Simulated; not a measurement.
# PH (SMILES [PH]): levels of theory compared

Wanted: a comparison of 6 runs (U-wB97X/3-21G, UBHLYP/cc-pVDZ, UPBE0/cc-pVDZ, USVWN5/cc-pVDZ, RPA@PBE/cc-pVDZ, UCCSD(T)/3-21G) of PH. 

The results are computed with an electronic-structure code.

57 further runs of the same task are left out: 57 set aside as unsound or not needed.

**Experimental background.**

The values here are for the free PH radical in the gas phase and its deuterated form PD, all taken from reference works. For the X ³Σ⁻ ground state, an equilibrium P–H bond length of 1.422 Å is tabulated [2]. Rotational analysis of the emission bands of ³¹P²H gives r₀ = 1.429 Å in the same state and 1.461 Å in the excited A ³Π state [3], so the bond lengthens by 0.032 Å on excitation. The r₀ values are effective lengths for the lowest vibrational level and include zero-point motion, which makes them longer than the equilibrium length by roughly 0.01 Å.

The rotational constants B₀, from the electronic emission spectrum, are 8.412 cm⁻¹ (X ³Σ⁻) and 8.025 cm⁻¹ (A ³Π) for ³¹P¹H, and 4.363 and 4.175 cm⁻¹ for the same two states of ³¹P²H [3]. Deuteration nearly halves B₀ because it almost doubles the reduced mass, while the drop from X to A in both isotopologues reflects the longer bond of the excited state. These constants also refer to the lowest vibrational level, and so lie slightly below the equilibrium constants.

The harmonic frequency ωₑ of the ground state is tabulated as 2380 cm⁻¹ [2], but this is an old value, and later measurements give about 2365 cm⁻¹. The electron affinity of the neutral radical is 1.03 eV [1].

Sources

[1] a printed reference work, on molecular dipole moments, polarizabilities and electron affinities
[2] a printed reference work, on ab initio calculations of small molecule properties
[3] a printed reference work, on spectroscopic constants of diatomic molecules

This is context; the session makes no direct comparison.

### 1 The molecule

PH has 2 atoms, charge 0, and is taken as a triplet. SMILES: `[PH]`. The H2–P1 distance was set to 1.749 Å, away from the relaxed value.

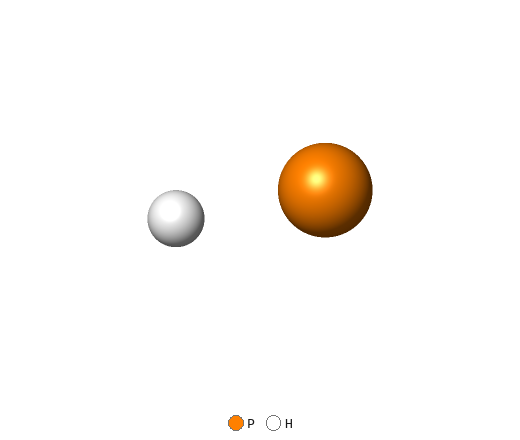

Viewed from a chosen angle; phosphorus orange, hydrogen white.

### 2 A single-point energy at U-wB97X/3-21G (run 1)

input.yaml

```yaml
crystal:
  periodic: [false, false, false]
  atoms:
    - symbol: P
      position_ang: [0.000000, 0.000000, -0.349730]
    - symbol: H
      position_ang: [0.000000, 0.000000, 1.399070]
basis:
  gaussian: {orbitals: 3-21G.json}
magnetization: {spin_polarized: true, initial_magnetization: 2}
total_charge: 0
hamiltonian: {xc: {name: wB97X}}
accuracy: high
```

The basis set 3-21G is read from a file made from the Basis Set Exchange's data (not shown).

Run with:

```console
$ dft run input.yaml --threads 1 --pin off --max-ram 2610MiB --events-out events.jsonl --progress --plain --runs-dir runs
```

The log of the run:

```text
Warning: RAYON_NUM_THREADS=1 ignored (pool sized by the plan → 1); use --threads N
Functional definition: wB97X
  name "wB97X"
  parameter omega = 0.3/bohr
  parameter cx = 0.157706
  parameter cx1 = 0.726479
  parameter cx2 = 1.04760
  parameter cx3 = -5.70635
  parameter cx4 = 13.2794
  parameter css1 = -4.33879
  parameter css2 = 18.2308
  parameter css3 = -31.7430
  parameter css4 = 17.2901
  parameter cos1 = 2.37031
  parameter cos2 = -11.3995
  parameter cos3 = 6.58405
  parameter cos4 = -3.78132
  exchange = spin_sum(e_x_unif_sr(omega)*poly(b97_u_x, 1 - cx, cx1, cx2, cx3, cx4)) + cx*exact_x_sr(omega)
      + exact_x_lr(omega)
  correlation = spin_sum(e_c_pw_same_spin*poly(b97_u_same, 1, css1, css2, css3, css4))
      + integral(e_c_pw_opposite_spin*poly(b97_u_opposite, 1, cos1, cos2, cos3, cos4))
276 factors; integrals over basis functions are off by at most 2.3e-9 eV
109 factors; integrals over basis functions are off by at most 1.9e-9 eV
mean field evaluation 1: about -9254.6440 eV, gradient 2.4e0 eV
mean field evaluation 2: about -9254.7030 eV, gradient 6.8e-1 eV
mean field evaluation 4: about -9254.7124 eV, gradient 1.8e-1 eV
mean field evaluation 8: about -9254.7108 eV, gradient 4.4e-3 eV
mean field evaluation 16: about -9254.7108 eV, gradient 6.8e-8 eV
mean field -9254.71079049 eV, -340.1043484821 hartree, gradient 6.3e-8 eV, S^2 2.009842; 0 other end points of the search recorded, 0 dependent functions left out
reference -9254.71078973 eV, -340.1043484545 hartree; 9, 7 occupied and 6, 8 virtual orbitals, 276 factors
Total energy: -9254.71078973 eV, -340.1043484545 hartree
```

It took 3.3 s on 1 thread of Arm Neoverse V1, shared host; peak memory 0.22 GiB.

### 3 The energy at UBHLYP/cc-pVDZ (run 2)

input.yaml

```yaml
crystal:
  periodic: [false, false, false]
  atoms:
    - {symbol: P, position_ang: [0.000000, 0.000000, -0.349730]}
    - {symbol: H, position_ang: [0.000000, 0.000000, 1.399070]}
basis:
  gaussian: {orbitals: cc-pVDZ}
magnetization: {spin_polarized: true, initial_magnetization: 2}
hamiltonian: {xc: {name: BHLYP}}
accuracy: high
```

Run with:

```console
$ dft run input.yaml --threads 1 --pin off --max-ram 2610MiB --events-out events.jsonl --progress --plain --runs-dir runs
```

The log of the run:

```text
Warning: RAYON_NUM_THREADS=1 ignored (pool sized by the plan → 1); use --threads N
Functional definition: BHLYP
  name "BHLYP"
  parameter a = 0.5
  exchange = (1 - a)*b88_x + a*exact_x
  correlation = lyp_c
410 factors; integrals over basis functions are off by at most 2.8e-9 eV
mean field evaluation 1: about -9302.2791 eV, gradient 2.8e0 eV
mean field evaluation 2: about -9302.3637 eV, gradient 7.7e-1 eV
mean field evaluation 4: about -9302.3745 eV, gradient 2.3e-1 eV
mean field evaluation 8: about -9302.3756 eV, gradient 1.0e-2 eV
mean field evaluation 16: about -9302.3757 eV, gradient 2.7e-7 eV
mean field -9302.37565298 eV, -341.8559998705 hartree, gradient 4.8e-8 eV, S^2 2.009993; 0 other end points of the search recorded, 0 dependent functions left out
reference -9302.37567047 eV, -341.8560005131 hartree; 9, 7 occupied and 14, 16 virtual orbitals, 410 factors
Total energy: -9302.37567047 eV, -341.8560005131 hartree
```

Run time: 0.96 s. Hardware: 1 thread of Arm Neoverse V1, shared host; peak memory 0.091 GiB.

Run 3 isn't shown in full; the table further down has it.

### 4 A single-point energy at USVWN5/cc-pVDZ (run 4)

input.yaml

```yaml
crystal:
  periodic: [false, false, false]
  atoms:
    - symbol: P
      position_ang: [0.000000, 0.000000, -0.349730]
    - symbol: H
      position_ang: [0.000000, 0.000000, 1.399070]
basis:
  gaussian: {orbitals: cc-pVDZ}
hamiltonian: {xc: {name: SVWN5}}
accuracy: high
magnetization: {spin_polarized: true, initial_magnetization: 2}
```

Run with:

```console
$ dft run input.yaml --threads 1 --pin off --max-ram 2610MiB --events-out events.jsonl --progress --plain --runs-dir runs
```

The log of the run:

```text
Warning: RAYON_NUM_THREADS=1 ignored (pool sized by the plan → 1); use --threads N
Functional definition: SVWN5
  name "SVWN5"
  exchange = slater_x
  correlation = vwn5_c
410 factors; integrals over basis functions are off by at most 2.8e-9 eV
mean field evaluation 1: about -9267.2880 eV, gradient 3.6e0 eV
mean field evaluation 2: about -9267.3853 eV, gradient 2.0e0 eV
mean field evaluation 4: about -9267.4197 eV, gradient 3.5e-1 eV
mean field evaluation 8: about -9267.4201 eV, gradient 2.6e-3 eV
mean field evaluation 16: about -9267.4201 eV, gradient 1.1e-7 eV
mean field -9267.42014034 eV, -340.5714084745 hartree, gradient 8.5e-9 eV, S^2 2.006449; 0 other end points of the search recorded, 0 dependent functions left out
reference -9267.42014218 eV, -340.5714085419 hartree; 9, 7 occupied and 14, 16 virtual orbitals, 410 factors
Total energy: -9267.42014218 eV, -340.5714085419 hartree
```

Run time: 0.62 s. Hardware: 1 thread of Arm Neoverse V1, shared host.

Run 5 isn't shown in full; the table further down has it.

### 5 The energy at UCCSD(T)/3-21G (run 6)

run.yaml

```yaml
crystal:
  periodic: [false, false, false]
  atoms:
    - {symbol: P, position_ang: [0.000000, 0.000000, -0.349730]}
    - {symbol: H, position_ang: [0.000000, 0.000000, 1.399070]}
basis:
  gaussian: {orbitals: 3-21G.json}
correlation: {method: ccsd_t, frozen_orbitals: {H: 0, P: 5}}
magnetization: {spin_polarized: true, initial_magnetization: 2}
total_charge: 0
accuracy: high
scf: {omitted_lower_state_checks: [cluster_reference, increment]}
```

The basis set 3-21G is read from a file made from the Basis Set Exchange's data (not shown).

Run with:

```console
$ dft run run.yaml --threads 1 --pin off --max-ram 2610MiB --events-out events.jsonl --progress --plain --runs-dir runs
```

The log of the run (excerpt; [...] marks lines left out):

```text
Warning: RAYON_NUM_THREADS=1 ignored (pool sized by the plan → 1); use --threads N
Functional definition: HF
  name "HF"
[...]
276 factors; integrals over basis functions are off by at most 2.3e-9 eV
[...]
mean field -9239.18636048 eV, -339.5338362023 hartree, gradient 1.2e-8 eV, S^2 2.089921; 0 other end points of the search recorded, 0 dependent functions left out
5 core orbitals not correlated: weight in the atoms' cores, before any rotation towards them, 1.000 or more for the frozen orbitals, at most 0.000 for the correlated occupied ones
reference -9239.18636048 eV, -339.5338362023 hartree; 4, 2 occupied and 6, 8 virtual orbitals, 276 factors
second order -0.86943525 eV of doubles, -0.00000000 eV of singles
cycle   1  -1.10675522 eV  change   -2.4e-1 eV  update   5.2e-2
[...]
cycle  21  -1.32369201 eV  change   5.4e-10 eV  update  4.2e-10
perturbative correction -0.01183400 eV, -0.0004348915 hartree
Total energy: -9240.52188649 eV, -339.5829158780 hartree
Checks for a lower state left out: cluster_reference, increment
```

Run time: 0.26 s. Hardware: 1 thread of Arm Neoverse V1, shared host.

### 6 All runs side by side

```csv
run,level,frozen core orbitals,energy (Eh),⟨S²⟩,wall time
1,U-wB97X/3-21G,–,-340.104348,2.010,3.3 s
2,UBHLYP/cc-pVDZ,–,-341.856001,2.010,0.96 s
3,UPBE0/cc-pVDZ,–,-341.725295,2.010,1 s
4,USVWN5/cc-pVDZ,–,-340.571409,2.006,0.62 s
5,RPA@PBE/cc-pVDZ,5,-341.431993,2.008,1.1 s
6,UCCSD(T)/3-21G,5,-339.582916,2.090,0.26 s
```

### 7 What came out

| quantity | value |
| --- | --- |
| run 6: total energy | -339.58292 Eh |
| run 6: correlation energy (5 core orbitals frozen) | -49.1 mEh |
| run 6: (T) correction | -0.43 mEh |
| run 6: ⟨S²⟩ of the reference determinant | 2.090 |
| run 6: T1 diagnostic | 0.031 |

Totals of different functionals can't be ranked against each other. All runs together took 7.2 s, the longest 3.3 s.
